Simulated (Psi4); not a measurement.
# NaF (SMILES [F][Na]) at CCSD/cc-pVTZ

Aim: the vertical ionisation energy of NaF at CCSD/cc-pVTZ, from 2 runs. 

The results are computed with Psi4 1.11.

**What is known from experiment.**

All values here are compiled ones from reference works and refer to the gas-phase monomer, not to the rock-salt crystal, where the Na–F distance is much longer, nor to the dimer Na₂F₂, which is also present in the vapour. They serve as general benchmarks rather than fine tests.

Structural measurements give the equilibrium Na–F distance, listed as 192.6 pm [2] and as 1.93 Å [1]; the second agrees with the first after rounding.

Vibrational spectroscopy gives a harmonic stretching wavenumber of 536 cm⁻¹ for the gas-phase molecule [7]. Another compilation has 536.1 cm⁻¹ and calls it the fundamental [2], but this too is most probably the harmonic constant. The distinction matters for a calculation, because anharmonicity places the fundamental of NaF below its harmonic wavenumber by roughly 7 cm⁻¹, far more than the last digit quoted.

Electrical measurements give the dipole moment, which is large, as expected for a strongly ionic molecule. The compiled magnitudes are 8.12 D [1] and 8.16 D [6], with a further entry of 27.22 × 10⁻³⁰ C m [2], which is equivalent to the higher of the two. The difference of 0.04 D, or about half a per cent, is probably not scatter: the lower value appears to refer to the equilibrium distance and the higher to the vibrational ground state.

Thermochemical data give the enthalpy of formation of the gas from the elements as −69.2 kcal/mol at 298.15 K [8]; this is an old compiled value. For the energy needed to break the bond, the tabulated figures are 113.9 kcal/mol [4], 114.5 kcal/mol [5] and 115 kcal/mol [3]. These three span 1.1 kcal/mol, or about one per cent of the bond energy.

Sources

[1] a printed reference work, on thermodynamic properties and molecular dipole moments tables
[2] a printed reference work, on ionic bonding in gas-phase alkali halide molecules
[3] a printed reference work, on lone pairs, electronegativity and diatomic bond energies
[4] a printed reference work, on bonding in heteronuclear diatomic molecules
[5] a printed reference work, on polar covalence and bond energies of gaseous halides
[6] a printed reference work, on bond lengths and dipole moments of small molecules
[7] a printed reference work, on vibrational frequencies versus valence and coordination number
[8] a printed reference work, on thermodynamic tables of gaseous halides and elements

The runs below aren't set against these values.

### 1 The system as given

NaF: 2 atoms, total charge 0, spin state singlet. SMILES: `[F][Na]`. Geometry: relaxed at PBE0-D4/def2-TZVP.

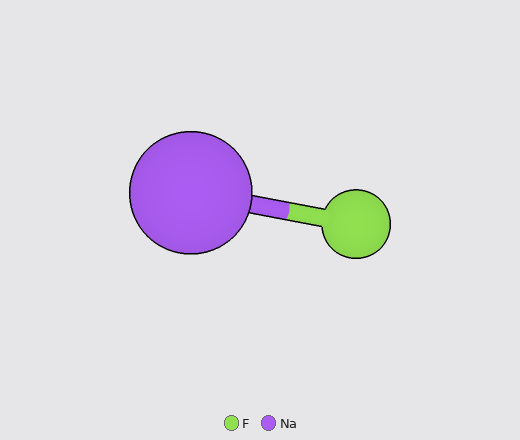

The structure, seen from a chosen angle (fluorine green, sodium purple).

### 2 The energy at CCSD/cc-pVTZ

fna.xyz reads:

```xyz
2
FNa
F     -0.804100     0.240100    -0.422400
Na     0.833600    -0.300300     0.426500
```

calc.py reads:

```python
import psi4

psi4.set_memory('1600 MB')
psi4.set_num_threads(1)
psi4.core.set_output_file('psi4.out', False)

with open('fna.xyz') as f:
    atoms = ''.join(f.readlines()[2:])
m = psi4.geometry('0 1\n' + atoms + 'symmetry c1')

psi4.set_options({
    'basis': 'cc-pVTZ',
    'puream': True,
    'e_convergence': 1e-09,
    'd_convergence': 1e-08,
    'scf_type': 'pk',
    'num_frozen_docc': 2,
})

e_tot, wfn = psi4.energy("ccsd", molecule=m, return_wfn=True)
print(f'total energy {e_tot:.8f} hartree = {e_tot * 27.211386:.5f} eV')
```

Launch:

```sh
$ python calc.py
```

psi4.out:

```text
[...]
  Running in c1 symmetry.
[...]
  Nuclear repulsion =   27.254943605581587
[...]
  Multiplicity = 1
[...]
  Nalpha       = 10
  Nbeta        = 10
[...]
    Number of basis functions: 64
[...]
   @RHF iter   1:  -261.26333077555228   -6.37865e-01   8.40593e-03 DIIS/ADIIS
[...]
   @RHF iter   9:  -261.36733549559438   -6.19593e-12   6.48788e-09 DIIS
[...]
    Orbital Energies [Eh]
    ---------------------
    Doubly Occupied:
       1A    -40.465463     2A    -26.062440     3A     -2.788750
       4A     -1.513822     5A     -1.512293     6A     -1.512293
       7A     -1.319093     8A     -0.436274     9A     -0.424056
      10A     -0.424056
[...]
  @RHF Final Energy:  -261.36733549559438
   => Energetics <=
    Nuclear Repulsion Energy =             27.2549436055815875
    One-Electron Energy =                -424.3274729332416655
    Two-Electron Energy =                 135.7051938320656745
    Total Energy =                       -261.3673354955943751
[...]
 Multipole Moments:
 ------------------------------------------------------------------------------------
     Multipole            Electronic (a.u.)      Nuclear  (a.u.)        Total (a.u.)
 ------------------------------------------------------------------------------------
 L = 1.  Multiply by 2.5417464519 to convert [e a0] to [Debye]
 Dipole X            :         -0.0000000           -0.0000000           -0.0000000
 Dipole Y            :          0.0000000            0.0000000            0.0000000
 Dipole Z            :          3.1147995            0.1794646            3.2942640
 Magnitude           :                                                    3.2942640
[...]
      * MP2 total energy                      = -261.656642440528287
[...]
      * CCSD total energy                     = -261.654048715366116
```

On the terminal:

```text
total energy -261.65404872 hartree = -7119.96932 eV
```

It took 14 s on 1 thread of Intel Xeon at 2.80GHz (Skylake/Cascade Lake), shared host; peak memory 0.72 GiB.

### 3 The doublet cation at the same level

fna.in reads:

```
memory 1600 mb

molecule geom {
  1 2
  F
  Na 1 r2

  r2 = 1.922167
  units angstrom
  symmetry c1
}

set reference uhf
set puream true
set e_convergence 1e-09
set d_convergence 1e-08
set scf_type pk
set num_frozen_docc 2
set maxiter 100

e = energy("ccsd/cc-pVTZ")
```

Launch:

```sh
$ psi4 -n 1 fna.in fna.out
```

fna.out:

```text
[...]
  Running in c1 symmetry.
[...]
  Nuclear repulsion =   27.254938752111553
[...]
  Multiplicity = 2
[...]
  Nalpha       = 10
  Nbeta        = 9
[...]
    Number of basis functions: 64
[...]
   @UHF iter   1:  -261.06133463874119   -4.35869e-01   2.78421e-03 DIIS/ADIIS
[...]
   @UHF iter  10:  -261.07086086815531   -2.84217e-13   2.52956e-09 DIIS
[...]
   @S^2 Observed:                7.536164850E-01
[...]
    Orbital Energies [Eh]
    ---------------------
    Alpha Occupied:
       1A    -40.738523     2A    -26.669838     3A     -3.058959
       4A     -1.946457     5A     -1.781617     6A     -1.781116
       7A     -1.779793     8A     -1.106761     9A     -1.002147
      10A     -0.993350
    Alpha Virtual:
      11A     -0.165771    12A     -0.105895    13A     -0.103576
      14A     -0.091029    15A     -0.036190    16A     -0.035346
      17A     -0.035066    18A     -0.020220    19A      0.003485
      20A      0.003529    21A      0.013012    22A      0.018655
      23A      0.041314    24A      0.135140    25A      0.137767
[...]
  @UHF Final Energy:  -261.07086086815531
   => Energetics <=
    Nuclear Repulsion Energy =             27.2549387521115527
    One-Electron Energy =                -416.3854818330727312
    Two-Electron Energy =                 128.0596822128058818
    Total Energy =                       -261.0708608681552505
  UHF NO Occupations:
  HONO-2 :    8  A 1.9997209
  HONO-1 :    9  A 1.9987067
[...]
 Multipole Moments:
 ------------------------------------------------------------------------------------
     Multipole            Electronic (a.u.)      Nuclear  (a.u.)        Total (a.u.)
 ------------------------------------------------------------------------------------
 L = 1.  Multiply by 2.5417464519 to convert [e a0] to [Debye]
 Dipole X            :         -0.0000000            0.0000000           -0.0000000
 Dipole Y            :          0.0000000            0.0000000            0.0000000
 Dipole Z            :          1.3442447            0.1794646            1.5237093
 Magnitude           :                                                    1.5237093
[...]
      * MP2 total energy                      = -261.280775385462846
[...]
      * CCSD total energy                     = -261.292999886978123
[...]
```

Run time: 21 s. Hardware: 1 thread of Intel Xeon at 2.80GHz (Skylake/Cascade Lake), shared host; peak memory 0.72 GiB.

### 4 Summary of results

At CCSD/cc-pVTZ, 2 core orbitals frozen:

| quantity | value |
| --- | --- |
| singlet NaF: total energy | -261.65405 Eh |
| singlet NaF: HOMO energy (Hartree–Fock orbitals) | -11.54 eV |
| singlet NaF: LUMO energy (Hartree–Fock orbitals) | -0.32 eV |
| singlet NaF: HOMO–LUMO gap (Hartree–Fock orbitals) | 11.22 eV |
| singlet NaF: correlation energy (2 core orbitals frozen) | -286.7 mEh |
| singlet NaF: T1 diagnostic | 0.013 |
| doublet cation: total energy | -261.29300 Eh |
| doublet cation: HOMO energy (Hartree–Fock orbitals) (highest over α and β) | -25.63 eV |
| doublet cation: LUMO energy (Hartree–Fock orbitals) (lowest over α and β) | -5.82 eV |
| doublet cation: correlation energy (2 core orbitals frozen) | -222.1 mEh |
| doublet cation: ⟨S²⟩ of the reference determinant | 0.754 |
| doublet cation: T1 diagnostic | 0.007 |
| vertical ionisation energy (to the doublet cation) | 9.825 eV |

Removing an electron at fixed nuclei costs 9.82 eV (227 kcal/mol).
